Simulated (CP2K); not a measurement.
# HS (SMILES [SH]): U-revPBE-D3(BJ)/TZV2P-MOLOPT-PBE-GTH (core potential)

Aim: the energy change on altering one bond length of HS at U-revPBE-D3(BJ)/TZV2P-MOLOPT-PBE-GTH (core potential), from 2 runs. 

The calculation is run with CP2K 2026.2.

1 further run of the same task is left out (set aside as unsound or not needed).

**What is known from experiment.**

HS is a diatomic radical with a single S–H σ bond and an unpaired electron in a π orbital that is essentially a sulfur 3p lone-pair orbital. All values here are taken from reference works.

The ground-state bond length is 1.341 Å [9], in line with the usual equilibrium distance. The harmonic frequency of the same state is 2697.0 cm⁻¹ [9]; this is an older value, and later measurements run from about the same figure to some 15 cm⁻¹ above it. The bond dissociation energy D₀ is given as 3.53 eV [8], which is low against the usual value of about 3.6 eV. As a D₀, it is smaller than the well depth of a calculated potential curve by the zero-point energy, about 0.17 eV.

The bond is only weakly polar, with a dipole moment of 0.758 D [7].

Removing an electron from the π shell takes 10.4219 ± 0.0004 eV [4]. Adding one fills that shell and gives closed-shell HS⁻; the electron affinity is listed as 2.319 ± 0.01 eV [5] and as 2.314 eV [6], a difference that lies within the uncertainty of the first.

For the gas-phase enthalpy of formation, the values are 143.0 ± 0.8 kJ/mol at 298 K [3], 138.5 ± 8 kJ/mol at 298 K [2] and 145 ± 20 kJ/mol [1]. They span 6.5 kJ/mol and agree within their uncertainties, the first being much the most tightly bounded.

Sources

[1] a printed reference work, on thermochemical and electrochemical data tables
[2] a printed reference work, on heats of formation of free radicals
[3] a printed reference work, on enthalpies of formation of free radicals
[4] a printed reference work, on ionisation energies of gas-phase atoms and small molecules
[5] a printed reference work, on electron affinities from negative-ion charge transfer reactions
[6] a printed reference work, on electron affinities and ionization of atoms and molecules
[7] a printed reference work, on electric dipole moments of small molecules
[8] a printed reference work, on spectroscopic constants of diatomic molecules
[9] a printed reference work, on ab initio calculations of small molecule properties

This is context; the session makes no direct comparison.

## 1. Starting point

The species is HS (2 atoms), meant as a doublet with charge 0. SMILES: `[SH]`. The coordinates come from a PBE0-D4/def2-TZVP relaxation.

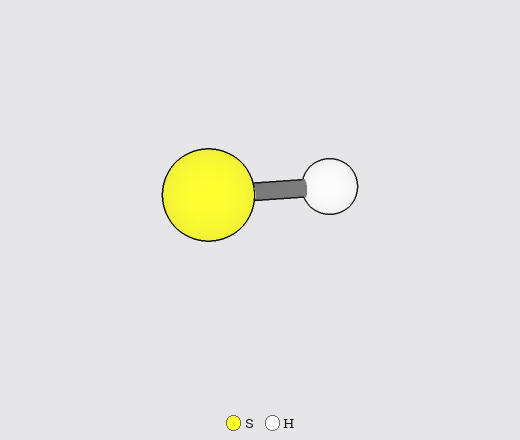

Viewed from a chosen angle; sulfur yellow, hydrogen white.

## 2. The energy at U-revPBE-D3(BJ)/TZV2P-MOLOPT-PBE-GTH (core potential)

Input file run.inp:

```
&GLOBAL
  PROJECT run
  RUN_TYPE ENERGY
  PRINT_LEVEL MEDIUM
&END GLOBAL

&FORCE_EVAL
  METHOD QS
  &DFT
    BASIS_SET_FILE_NAME BASIS_MOLOPT_UZH
    POTENTIAL_FILE_NAME POTENTIAL_UZH
    CHARGE 0
    MULTIPLICITY 2
    SPIN_POLARIZED T
    &QS
      METHOD GPW
      EPS_DEFAULT 1.0E-10
    &END QS
    &MGRID
      CUTOFF 400
      REL_CUTOFF 50
      NGRIDS 4
    &END MGRID
    &POISSON
      PERIODIC NONE
      POISSON_SOLVER MULTIPOLE
    &END POISSON
    &SCF
      SCF_GUESS ATOMIC
      EPS_SCF 1.0E-06
      MAX_SCF 40
      &OT ON
        MINIMIZER DIIS
        PRECONDITIONER FULL_ALL
      &END OT
      &OUTER_SCF
        EPS_SCF 1.0E-06
        MAX_SCF 8
      &END OUTER_SCF
    &END SCF
    &XC
      &XC_FUNCTIONAL
        &PBE
          PARAMETRIZATION REVPBE
        &END PBE
      &END XC_FUNCTIONAL
      &VDW_POTENTIAL
        POTENTIAL_TYPE PAIR_POTENTIAL
        &PAIR_POTENTIAL
          TYPE DFTD3(BJ)
          PARAMETER_FILE_NAME dftd3.dat
          REFERENCE_FUNCTIONAL revPBE
          R_CUTOFF 15
        &END PAIR_POTENTIAL
      &END VDW_POTENTIAL
    &END XC
    &PRINT
      &MOMENTS
        PERIODIC F
        REFERENCE COM
        MAX_MOMENT 1
      &END MOMENTS
      &MO_CUBES
        NLUMO 1
        NHOMO -1
        WRITE_CUBE F
      &END MO_CUBES
      &HIRSHFELD OFF
      &END HIRSHFELD
    &END PRINT
  &END DFT
  &SUBSYS
    &CELL
      ABC [angstrom] 8.1 7.4 7.6
      PERIODIC NONE
    &END CELL
    &COORD
      S      0.574560    -0.187810     0.295460
      H     -0.574560     0.187810    -0.295460
    &END COORD
    &TOPOLOGY
      &CENTER_COORDINATES
      &END CENTER_COORDINATES
    &END TOPOLOGY
    &KIND S
      BASIS_SET TZV2P-MOLOPT-PBE-GTH-q6
      POTENTIAL GTH-PBE-q6
    &END KIND
    &KIND H
      BASIS_SET TZV2P-MOLOPT-PBE-GTH-q1
      POTENTIAL GTH-PBE-q1
    &END KIND
  &END SUBSYS
&END FORCE_EVAL
```

Launch:

```sh
$ OMP_NUM_THREADS=1 cp2k.psmp -i run.inp > run.out 2>&1
```

The log of the run:

```text
CP2K| version string:                                       CP2K version 2026.2
[...]
 GLOBAL| Method name                                                        CP2K
[...]
 GLOBAL| Run type                                                         ENERGY
[...]
 DFT| Spin unrestricted (spin-polarized) Kohn-Sham calculation               UKS
 DFT| Multiplicity                                                             2
[...]
 DFT| Charge                                                                   0
[...]
 FUNCTIONAL| PBE:
[...]
 QS| Method:                                                                 GPW
[...]
 QS| Density cutoff [a.u.]:                                                200.0
[...]
 QS| Relative density cutoff [a.u.]:                                        25.0
[...]
                             - Atoms:                                          2
[...]
                             - Spherical basis functions:                     43
[...]
 Number of electrons:                                                          4
[...]
     1 OT DIIS     0.15E+00    0.8     0.07502905       -10.4880727796 -1.05E+01
[...]
    39 OT SD       0.15E+00    0.8     0.00000049       -10.7638797604 -1.61E-09
  *** SCF run converged in    39 steps ***
[...]
  Overlap energy of the core charge distribution:               0.00000011098289
  Self energy of the core charge distribution:                -25.57923825511837
  Core Hamiltonian energy:                                      5.81935320718345
  Hartree energy:                                              11.56221443377319
  Exchange-correlation energy:                                 -2.56520450141731
  Dispersion energy:                                           -0.00100475583082
  Total energy:                                               -10.76387976042696
[...]
                     Mulliken Population Analysis
 #  Atom  Element  Kind  Atomic population (alpha,beta) Net charge  Spin moment
       1     S        1         3.542872     2.549269    -0.092141     0.993604
       2     H        2         0.457128     0.450731     0.092141     0.006396
 # Total charge and spin        4.000000     3.000000     0.000000     1.000000
[...]
  Dipole moment [Debye]
    X= -0.6352660E+00 Y=  0.2087798E+00 Z= -0.3278795E+00  Total=      0.7447529
[...]
 HOMO - LUMO gap [eV] :    0.630554
 ENERGY| Total FORCE_EVAL ( QS ) energy [hartree]            -10.763879760426960
[...]
```

Run time: 35 s. Hardware: 1 thread of Arm Neoverse V1, shared host; peak memory 0.55 GiB.

## 3. The distorted shape at the same level

Input file gas.inp:

```
&GLOBAL
 PROJECT_NAME gas
 RUN_TYPE ENERGY
 PRINT_LEVEL MEDIUM
&END

&FORCE_EVAL
 METHOD QUICKSTEP
 &DFT
  BASIS_SET_FILE_NAME BASIS_MOLOPT_UZH
  POTENTIAL_FILE_NAME POTENTIAL_UZH
  MULTIPLICITY 2
  UKS T
  ! Quickstep
  &QS
   METHOD GPW
   EPS_DEFAULT 1.0E-10
  &END
  &MGRID
   CUTOFF 400
   REL_CUTOFF 50
   NGRIDS 4
  &END
  ! cluster boundary conditions
  &POISSON
   PERIODIC NONE
   POISSON_SOLVER MULTIPOLE
  &END
  ! SCF settings
  &SCF
   SCF_GUESS ATOMIC
   EPS_SCF 1.0E-06
   MAX_SCF 30
   &OT
    MINIMIZER DIIS
    PRECONDITIONER FULL_SINGLE_INVERSE
   &END
   &OUTER_SCF
    EPS_SCF 1.0E-06
    MAX_SCF 8
   &END
  &END
  &XC
   &XC_FUNCTIONAL
    &PBE
     PARAMETRIZATION REVPBE
    &END
   &END
   &VDW_POTENTIAL
    POTENTIAL_TYPE PAIR_POTENTIAL
    &PAIR_POTENTIAL
     TYPE DFTD3(BJ)
     PARAMETER_FILE_NAME dftd3.dat
     REFERENCE_FUNCTIONAL revPBE
     R_CUTOFF 15
    &END
   &END
  &END
  ! extra output
  &PRINT
   &MOMENTS
    PERIODIC F
    REFERENCE COM
    MAX_MOMENT 1
   &END
   &MO_CUBES
    NLUMO 5
    NHOMO -1
    WRITE_CUBE F
   &END
   &HIRSHFELD OFF
   &END
  &END
 &END
 ! atoms, cell and kinds
 &SUBSYS
  ! box in angstrom
  &CELL
   ABC 9.1 7.7 8.1
   PERIODIC NONE
  &END
  &COORD
   S      5.584226     3.511936     4.581838
   H      3.515774     4.188064     3.518162
  &END
  &KIND S
   BASIS_SET TZV2P-MOLOPT-PBE-GTH-q6
   POTENTIAL GTH-PBE-q6
  &END
  &KIND H
   BASIS_SET TZV2P-MOLOPT-PBE-GTH-q1
   POTENTIAL GTH-PBE-q1
  &END
 &END
&END
```

Launch:

```sh
$ OMP_NUM_THREADS=1 cp2k.psmp -i gas.inp > gas.out 2>&1
```

The log of the run:

```text
CP2K| version string:                                       CP2K version 2026.2
[...]
 GLOBAL| Method name                                                        CP2K
[...]
 GLOBAL| Run type                                                         ENERGY
[...]
 DFT| Spin unrestricted (spin-polarized) Kohn-Sham calculation               UKS
 DFT| Multiplicity                                                             2
[...]
 DFT| Charge                                                                   0
[...]
 FUNCTIONAL| PBE:
[...]
 QS| Method:                                                                 GPW
[...]
 QS| Density cutoff [a.u.]:                                                200.0
[...]
 QS| Relative density cutoff [a.u.]:                                        25.0
[...]
                             - Atoms:                                          2
[...]
                             - Spherical basis functions:                     43
[...]
 Number of electrons:                                                          4
[...]
     1 OT DIIS     0.80E-01    1.1     0.06657152       -10.3674614368 -1.04E+01
[...]
     1 OT DIIS     0.80E-01    2.5     0.00000031       -10.6471574819  3.21E-10
  *** SCF run converged in     1 steps ***
[...]
  Overlap energy of the core charge distribution:               0.00000000000000
  Self energy of the core charge distribution:                -25.57923825511837
  Core Hamiltonian energy:                                      5.62683793307551
  Hartree energy:                                              11.76336830358749
  Exchange-correlation energy:                                 -2.45673805799039
  Dispersion energy:                                           -0.00138740549465
  Total energy:                                               -10.64715748194041
[...]
                     Mulliken Population Analysis
 #  Atom  Element  Kind  Atomic population (alpha,beta) Net charge  Spin moment
       1     S        1         3.869000     2.184175    -0.053176     1.684825
       2     H        2         0.131000     0.815825     0.053176    -0.684825
 # Total charge and spin        4.000000     3.000000     0.000000     1.000000
[...]
  Dipole moment [Debye]
    X= -0.5741077E+00 Y=  0.1876065E+00 Z= -0.2952136E+00  Total=      0.6722700
[...]
 HOMO - LUMO gap [eV] :    0.678360
 ENERGY| Total FORCE_EVAL ( QS ) energy [hartree]            -10.647157481940413
[...]
```

Wall time 2.4 min (1 thread of Arm Neoverse V1, shared host); peak memory 0.67 GiB.

## 4. Summary of results

At U-revPBE-D3(BJ)/TZV2P-MOLOPT-PBE-GTH (core potential):

| quantity | value |
| --- | --- |
| first shape: total energy | -10.76388 Eh |
| first shape: dipole moment | 0.74 D |
| first shape: HOMO energy (highest over α and β) | -6.05 eV |
| first shape: LUMO energy (lowest over α and β) | -5.42 eV |
| first shape: dispersion energy | -2.64 kJ/mol |
| first shape: ⟨S²⟩ | 0.755 |
| distorted shape: total energy | -10.64716 Eh |
| distorted shape: dipole moment | 0.67 D |
| distorted shape: HOMO energy (highest over α and β) | -5.91 eV |
| distorted shape: LUMO energy (lowest over α and β) | -5.23 eV |
| distorted shape: dispersion energy | -3.64 kJ/mol |
| distorted shape: ⟨S²⟩ | 1.216 |
| energy change with the S1–H2 bond stretched from 1.346 to 2.422 Å | 3.176 eV |

With the S1–H2 bond stretched from 1.346 to 2.422 Å the energy rises by 3.18 eV (306 kJ/mol). The first shape isn't relaxed at this level, so the change isn't measured from a minimum. ⟨S²⟩ (distorted shape) is 1.22 where a pure doublet has 0.75: the reference is spin-contaminated.
